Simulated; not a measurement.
# AlO (oxoaluminum): U-wB97M-V/def2-TZVPPD

Aim: the vertical ionisation energy of AlO (oxoaluminum) at U-wB97M-V/def2-TZVPPD, from 2 runs. 

The results are computed with an electronic-structure code.

36 further runs of the same task are left out: 36 set aside as unsound or not needed.

**What is known from experiment.**

Q: How long is the bond?
A: A compiled value for the doublet Σ ground state is 1.6176 Å [4].

Q: What is known of its rotation and vibration?
A: For ²⁷Al¹⁶O in its ²Σ⁺ ground state, the compiled equilibrium rotational constant B_e is 0.6413856 cm⁻¹ [5]. The harmonic wavenumber ω_e is given as 979.49 cm⁻¹ [5] and 979.2 cm⁻¹ [1]. Both are harmonic constants, to be set beside a harmonic calculation; anharmonicity puts the observed fundamental lower by roughly 14 cm⁻¹.

Q: How strong is the bond?
A: Compiled spectroscopic data give D₀ = 4.23 × 10⁴ cm⁻¹, counted from the ground vibrational state [1]; this is about 5.2 eV. Two older compiled values lie on either side, at 106 kcal/mol (about 4.6 eV) [2] and 5.98 eV [3]. The first is preferred, since later determinations fall near 5.3 eV and the older two miss them widely.

Q: What separates D₀ from a calculated well depth?
A: Zero-point energy makes the well depth larger than D₀ by about 0.06 eV. A calculation without spin-orbit coupling adds roughly 0.02 eV more, because it misses the lowering of the separated atoms.

Q: What is the enthalpy of formation?
A: Compiled values for the gas are 91.2 kJ/mol [6] and 83.68 kJ/mol [7]. Both are old, and later evaluations are lower, near 67 kJ/mol.

Sources

[1] a printed reference work, on spectroscopic constants of ground-state diatomic molecules
[2] a printed reference work, on flame atomization and dissociation of metal compounds
[3] a printed reference work, on flame emission and atomic absorption spectrometry
[4] a printed reference work, on bond properties of heteronuclear diatomic molecules
[5] a printed reference work, on spectroscopic constants of diatomic molecules
[6] a printed reference work, on standard thermodynamic properties of inorganic substances
[7] a printed reference work, on thermochemical data of aluminium and boron compounds

The runs below aren't set against these values.

## Step 1: The system as given

AlO has 2 atoms, charge 0, and is taken as a doublet. SMILES: `[O]=[Al]`. The shape is that of a PBE0-D4/def2-TZVP optimisation.

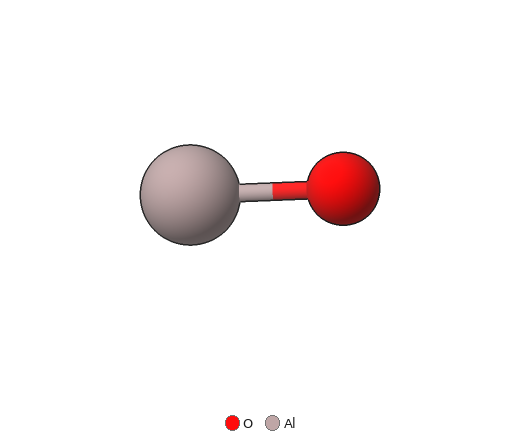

The structure, seen from a chosen angle (oxygen red, aluminium light grey).

## Step 2: A single-point energy at U-wB97M-V/def2-TZVPPD

The input, run.yaml:

```yaml
crystal:
  periodic: [false, false, false]
  atoms:
    - {symbol: O, position_ang: [0.000000, -0.000000, -0.024920]}
    - {symbol: Al, position_ang: [-0.000000, 0.000000, 1.594970]}
basis:
  gaussian:
    orbitals: def2-TZVPPD.json
magnetization:
  spin_polarized: true
  initial_magnetization: 1
hamiltonian:
  xc: {name: wB97M-V}
accuracy: high
output: {orbitals: {seedname: orbitals}}
```

The basis set def2-TZVPPD is read from a file made from the Basis Set Exchange's data (not shown).

On the command line:

```
dft run run.yaml --threads 1 --pin off --max-ram 3480MiB --events-out events.jsonl --progress --plain --runs-dir runs
```

Log:

```text
Warning: RAYON_NUM_THREADS=1 ignored (pool sized by the plan → 1); use --threads N
Functional definition: wB97M-V
  name "wB97M-V"
  parameter omega = 0.3/bohr
  parameter cx = 0.15
  parameter cx01 = 1.007
  parameter cx10 = 0.259
  parameter css00 = 0.443
  parameter css04 = -1.437
  parameter css10 = -4.535
  parameter css20 = -3.390
  parameter css43 = 4.278
  parameter cos00 = 1.000
  parameter cos10 = 1.358
  parameter cos20 = 2.924
  parameter cos21 = -8.812
  parameter cos60 = -1.390
  parameter cos61 = 9.142
  parameter b = 6.0
  parameter c = 0.01
  gx(w, u) = 1 - cx + cx01*u + cx10*w
  gss(w, u) = css00 + css04*u^4 + css10*w + css20*w^2 + css43*w^4*u^3
  gos(w, u) = cos00 + cos10*w + (cos20 + cos21*u)*w^2 + (cos60 + cos61*u)*w^6
  exchange = spin_sum(e_x_unif_sr(omega)*gx(b97_w, b97_u_x)) + cx*exact_x_sr(omega) + exact_x_lr(omega)
  correlation = spin_sum(e_c_pw_mod_same_spin*gss(b97_w, b97_u_same))
      + integral(e_c_pw_mod_opposite_spin*gos(b97_w_opposite, b97_u_opposite)) + vv10(b, c)
1150 factors; integrals over basis functions are off by at most 3.3e-9 eV
299 factors; integrals over basis functions are off by at most 1.1e-9 eV
mean field evaluation 1: about -8632.7870 eV, gradient 4.9e1 eV
mean field evaluation 2: about -8539.6432 eV, gradient 1.3e2 eV
mean field evaluation 4: about -8642.6988 eV, gradient 2.4e0 eV
mean field evaluation 8: about -8642.7803 eV, gradient 6.6e-1 eV
mean field evaluation 16: about -8642.7902 eV, gradient 1.8e-3 eV
mean field evaluation 32: about -8642.7529 eV, gradient 2.6e0 eV
mean field -8642.79021641 eV, -317.6166821593 hartree, gradient 9.1e-8 eV, S^2 0.759552; 1 other end points of the search recorded, 0 dependent functions left out
reference -8642.79021929 eV, -317.6166822653 hartree; 11, 10 occupied and 77, 78 virtual orbitals, 1150 factors
Total energy: -8642.79021929 eV, -317.6166822653 hartree
```

Run time: 41 s. Hardware: 1 thread of Arm Neoverse V1, shared host; peak memory 0.52 GiB.

## Step 3: The singlet cation, same level

The input, in.yaml:

```yaml
crystal:
  periodic: [false, false, false]
  atoms:
    - symbol: O
      position_ang: [0.000000, -0.000000, -0.024920]
    - symbol: Al
      position_ang: [-0.000000, 0.000000, 1.594970]
basis:
  gaussian:
    orbitals: def2-TZVPPD.json
total_charge: 1
hamiltonian:
  xc: {name: wB97M-V}
accuracy: high
output: {orbitals: {seedname: orbitals}}
```

The basis set def2-TZVPPD is read from a file made from the Basis Set Exchange's data (not shown).

On the command line:

```
dft run in.yaml --threads 1 --pin off --max-ram 3480MiB --events-out events.jsonl --progress --plain --runs-dir runs
```

Log, cut to the lines that bear on the results:

```text
Warning: RAYON_NUM_THREADS=1 ignored (pool sized by the plan → 1); use --threads N
[... 2 set-up lines as earlier in the session ...]
[...]
  gx(w, u) = 1 - cx + cx01*u + cx10*w
  gss(w, u) = css00 + css04*u^4 + css10*w + css20*w^2 + css43*w^4*u^3
  gos(w, u) = cos00 + cos10*w + (cos20 + cos21*u)*w^2 + (cos60 + cos61*u)*w^6
[...]
      + integral(e_c_pw_mod_opposite_spin*gos(b97_w_opposite, b97_u_opposite)) + vv10(b, c)
1150 factors; integrals over basis functions are off by at most 3.3e-9 eV
299 factors; integrals over basis functions are off by at most 1.1e-9 eV
[...]
mean field -8632.56139283 eV, -317.2407798262 hartree, gradient 1.8e-8 eV, S^2 0.000000; 0 other end points of the search recorded, 0 dependent functions left out
reference -8632.56139707 eV, -317.2407799819 hartree; 10, 10 occupied and 78, 78 virtual orbitals, 1150 factors
Total energy: -8632.56139707 eV, -317.2407799819 hartree
```

Wall time 19 s (1 thread of Arm Neoverse V1, shared host); peak memory 0.29 GiB.

## Step 4: Summary of results

At U-wB97M-V/def2-TZVPPD:

```
                                          quantity          value
                         doublet AlO: total energy  -317.61668 Eh
   doublet AlO: HOMO energy (highest over α and β)       -9.64 eV
    doublet AlO: LUMO energy (lowest over α and β)       -2.67 eV
                                 doublet AlO: ⟨S²⟩          0.760
                      singlet cation: total energy  -317.24078 Eh
                       singlet cation: HOMO energy      -17.96 eV
                       singlet cation: LUMO energy      -10.76 eV
                     singlet cation: HOMO–LUMO gap        7.20 eV
vertical ionisation energy (to the singlet cation)      10.229 eV
```

**Reading.** The vertical ionisation energy comes to 10.23 eV (987 kJ/mol). Only the singlet of the ionised species was computed; a triplet could lie lower.
